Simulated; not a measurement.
# ClF (chlorine monofluoride) at wB97M-V/cc-pVTZ

Aim: the energy change on altering one bond length of ClF (chlorine monofluoride) at wB97M-V/cc-pVTZ, from 2 runs. 

Program for the calculation: unnamed code.

33 further runs of the same task are left out: 33 set aside as unsound or not needed.

**What is known from experiment.**

These values for the free ClF molecule come from reference works and suit a general check of a calculation better than a fine test.

The equilibrium Cl–F distance is given as $1.63$ Å [4], and a second compilation has $1.6281$ Å [5]. The two agree on rounding, and the equilibrium distance can be set directly beside a computed energy minimum.

For the bond dissociation energy, the compiled values are $61.0$ kcal/mol at 298 K [1], $60.5$ kcal/mol [2] and $60.3$ kcal/mol [3], a span of $0.7$ kcal/mol. A static bond energy computed without spin-orbit coupling lies above the 0 K dissociation energy by roughly 2 kcal/mol, about half of it zero-point energy and half the spin-orbit lowering of the free atoms, while the 298 K enthalpy is itself roughly 1 kcal/mol above the 0 K value.

The formation enthalpies agree less well. At 298 K one compilation gives $-13.5$ kcal/mol [10] and another $-50.3$ kJ/mol [11], or about $-12$ kcal/mol; an old value for 0 K is $-12.12 \pm 0.6$ kcal/mol [9]. The quantity hardly changes between these temperatures, so all three can be compared. Taken with the well-known enthalpies of the free atoms, the 298 K bond energy implies about $-13$ kcal/mol, which favours the more negative figure; the other two are doubtful.

The dipole moment is $0.88$ D [4] or $0.89$ D [6], which tests the magnitude of a computed dipole to about a hundredth of a debye.

The quadrupole coupling constant $eqQ$ of $^{35}$Cl is $-146.0$ MHz [8], and the same magnitude appears unsigned in another compilation [7]. A computed field gradient at chlorine must first be converted with a nuclear quadrupole moment, whose adopted value affects the comparison.

Sources

[1] a printed reference work, on bond dissociation energies of gaseous molecules
[2] a printed reference work, on bond properties of heteronuclear diatomic molecules
[3] a printed reference work, on bond lengths and energies of heteronuclear diatomics
[4] a printed reference work, on bond lengths and dipole moments of small molecules
[5] a printed reference work, on bond force constants and lengths of diatomic molecules
[6] a printed reference work, on preparation and properties of halogen fluorides
[7] a printed reference work, on nuclear quadrupole coupling in diatomic halides
[8] a printed reference work, on nuclear quadrupole coupling constants in molecules
[9] a printed reference work, on enthalpies of formation of small gas molecules
[10] a printed reference work, on thermodynamic properties of gaseous interhalogen compounds
[11] a printed reference work, on standard thermodynamic properties of inorganic substances

This is context; the session makes no direct comparison.

## (1) The molecule

ClF: 2 atoms, total charge 0, spin state singlet. SMILES: `FCl`. The coordinates come from a PBE0-D4/def2-TZVP relaxation.

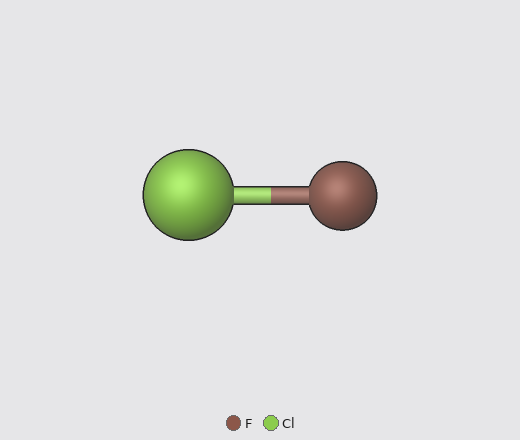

The structure, seen from a chosen angle (fluorine brown, chlorine green).

## (2) The energy at wB97M-V/cc-pVTZ

Input file in.yaml:

```yaml
basis:
  gaussian:
    orbitals: cc-pVTZ
crystal:
  periodic: [false, false, false]
  atoms:
    - symbol: F
      position_ang: [-0.000000, -0.000000, 0.031290]
    - symbol: Cl
      position_ang: [0.000000, 0.000000, 1.650960]
hamiltonian:
  xc: {name: wB97M-V}
accuracy: high
output:
  orbitals: {seedname: orbitals}
```

Run with:

```sh
dft run in.yaml --threads 1 --pin off --max-ram 3480MiB --events-out events.jsonl --progress --plain --runs-dir runs
```

Output:

```text
Warning: RAYON_NUM_THREADS=1 ignored (pool sized by the plan → 1); use --threads N
Functional definition: wB97M-V
  name "wB97M-V"
  parameter omega = 0.3/bohr
  parameter cx = 0.15
  parameter cx01 = 1.007
  parameter cx10 = 0.259
  parameter css00 = 0.443
  parameter css04 = -1.437
  parameter css10 = -4.535
  parameter css20 = -3.390
  parameter css43 = 4.278
  parameter cos00 = 1.000
  parameter cos10 = 1.358
  parameter cos20 = 2.924
  parameter cos21 = -8.812
  parameter cos60 = -1.390
  parameter cos61 = 9.142
  parameter b = 6.0
  parameter c = 0.01
  gx(w, u) = 1 - cx + cx01*u + cx10*w
  gss(w, u) = css00 + css04*u^4 + css10*w + css20*w^2 + css43*w^4*u^3
  gos(w, u) = cos00 + cos10*w + (cos20 + cos21*u)*w^2 + (cos60 + cos61*u)*w^6
  exchange = spin_sum(e_x_unif_sr(omega)*gx(b97_w, b97_u_x)) + cx*exact_x_sr(omega) + exact_x_lr(omega)
  correlation = spin_sum(e_c_pw_mod_same_spin*gss(b97_w, b97_u_same))
      + integral(e_c_pw_mod_opposite_spin*gos(b97_w_opposite, b97_u_opposite)) + vv10(b, c)
881 factors; integrals over basis functions are off by at most 4.0e-9 eV
164 factors; integrals over basis functions are off by at most 1.7e-9 eV
mean field evaluation 1: about -15236.9192 eV, gradient 2.0e1 eV
mean field evaluation 2: about -15237.1433 eV, gradient 1.8e1 eV
mean field evaluation 4: about -15237.5537 eV, gradient 4.4e-1 eV
mean field evaluation 8: about -15237.5529 eV, gradient 2.3e-2 eV
mean field evaluation 16: about -15237.5530 eV, gradient 2.7e-6 eV
mean field -15237.55295049 eV, -559.9697425460 hartree, gradient 3.6e-8 eV, S^2 0.000000; 0 other end points of the search recorded, 0 dependent functions left out
reference -15237.55295260 eV, -559.9697426236 hartree; 13, 13 occupied and 51, 51 virtual orbitals, 881 factors
Total energy: -15237.55295260 eV, -559.9697426236 hartree
```

Run time: 10 s. Hardware: 1 thread of Arm Neoverse V2, shared host; peak memory 0.2 GiB.

## (3) The distorted shape

Input file molecule.yaml:

```yaml
crystal:
  periodic: [false, false, false]
  atoms:
    - {symbol: F, position_ang: [-0.000000, -0.000000, -0.454640]}
    - {symbol: Cl, position_ang: [0.000000, 0.000000, 1.650960]}
basis:
  gaussian: {orbitals: cc-pVTZ}
hamiltonian: {xc: {name: wB97M-V}}
accuracy: high
output: {orbitals: {seedname: orbitals}}
```

Run with:

```sh
dft run molecule.yaml --threads 1 --pin off --max-ram 3480MiB --events-out events.jsonl --progress --plain --runs-dir runs
```

Output:

```text
Warning: RAYON_NUM_THREADS=1 ignored (pool sized by the plan → 1); use --threads N
Functional definition: wB97M-V
  name "wB97M-V"
  parameter omega = 0.3/bohr
  parameter cx = 0.15
  parameter cx01 = 1.007
  parameter cx10 = 0.259
  parameter css00 = 0.443
  parameter css04 = -1.437
  parameter css10 = -4.535
  parameter css20 = -3.390
  parameter css43 = 4.278
  parameter cos00 = 1.000
  parameter cos10 = 1.358
  parameter cos20 = 2.924
  parameter cos21 = -8.812
  parameter cos60 = -1.390
  parameter cos61 = 9.142
  parameter b = 6.0
  parameter c = 0.01
  gx(w, u) = 1 - cx + cx01*u + cx10*w
  gss(w, u) = css00 + css04*u^4 + css10*w + css20*w^2 + css43*w^4*u^3
  gos(w, u) = cos00 + cos10*w + (cos20 + cos21*u)*w^2 + (cos60 + cos61*u)*w^6
  exchange = spin_sum(e_x_unif_sr(omega)*gx(b97_w, b97_u_x)) + cx*exact_x_sr(omega) + exact_x_lr(omega)
  correlation = spin_sum(e_c_pw_mod_same_spin*gss(b97_w, b97_u_same))
      + integral(e_c_pw_mod_opposite_spin*gos(b97_w_opposite, b97_u_opposite)) + vv10(b, c)
840 factors; integrals over basis functions are off by at most 4.0e-9 eV
173 factors; integrals over basis functions are off by at most 1.8e-9 eV
mean field evaluation 1: about -15234.5184 eV, gradient 2.7e1 eV
mean field evaluation 2: about -15231.5024 eV, gradient 5.2e1 eV
mean field evaluation 4: about -15235.8772 eV, gradient 7.6e-1 eV
mean field evaluation 8: about -15235.8769 eV, gradient 4.4e-2 eV
mean field evaluation 16: about -15235.8770 eV, gradient 1.0e-6 eV
mean field -15235.87695070 eV, -559.9081506898 hartree, gradient 2.1e-8 eV, S^2 0.000000; 0 other end points of the search recorded, 0 dependent functions left out
reference -15235.87695282 eV, -559.9081507678 hartree; 13, 13 occupied and 51, 51 virtual orbitals, 840 factors
Total energy: -15235.87695282 eV, -559.9081507678 hartree
```

It took 9.9 s on 1 thread of Arm Neoverse V2, shared host; peak memory 0.2 GiB.

## (4) Outcome

At wB97M-V/cc-pVTZ:

| quantity | value |
| --- | --- |
| first shape: total energy | -559.96974 Eh |
| first shape: HOMO energy | -11.71 eV |
| first shape: LUMO energy | -0.33 eV |
| first shape: HOMO–LUMO gap | 11.37 eV |
| distorted shape: total energy | -559.90815 Eh |
| distorted shape: HOMO energy | -12.82 eV |
| distorted shape: LUMO energy | -4.30 eV |
| distorted shape: HOMO–LUMO gap | 8.52 eV |
| energy change with the F1–Cl2 bond stretched from 1.620 to 2.106 Å | 1.676 eV |

In words: With the F1–Cl2 bond stretched from 1.620 to 2.106 Å the energy rises by 1.68 eV (162 kJ/mol). The first shape isn't relaxed at this level, so the change isn't measured from a minimum.
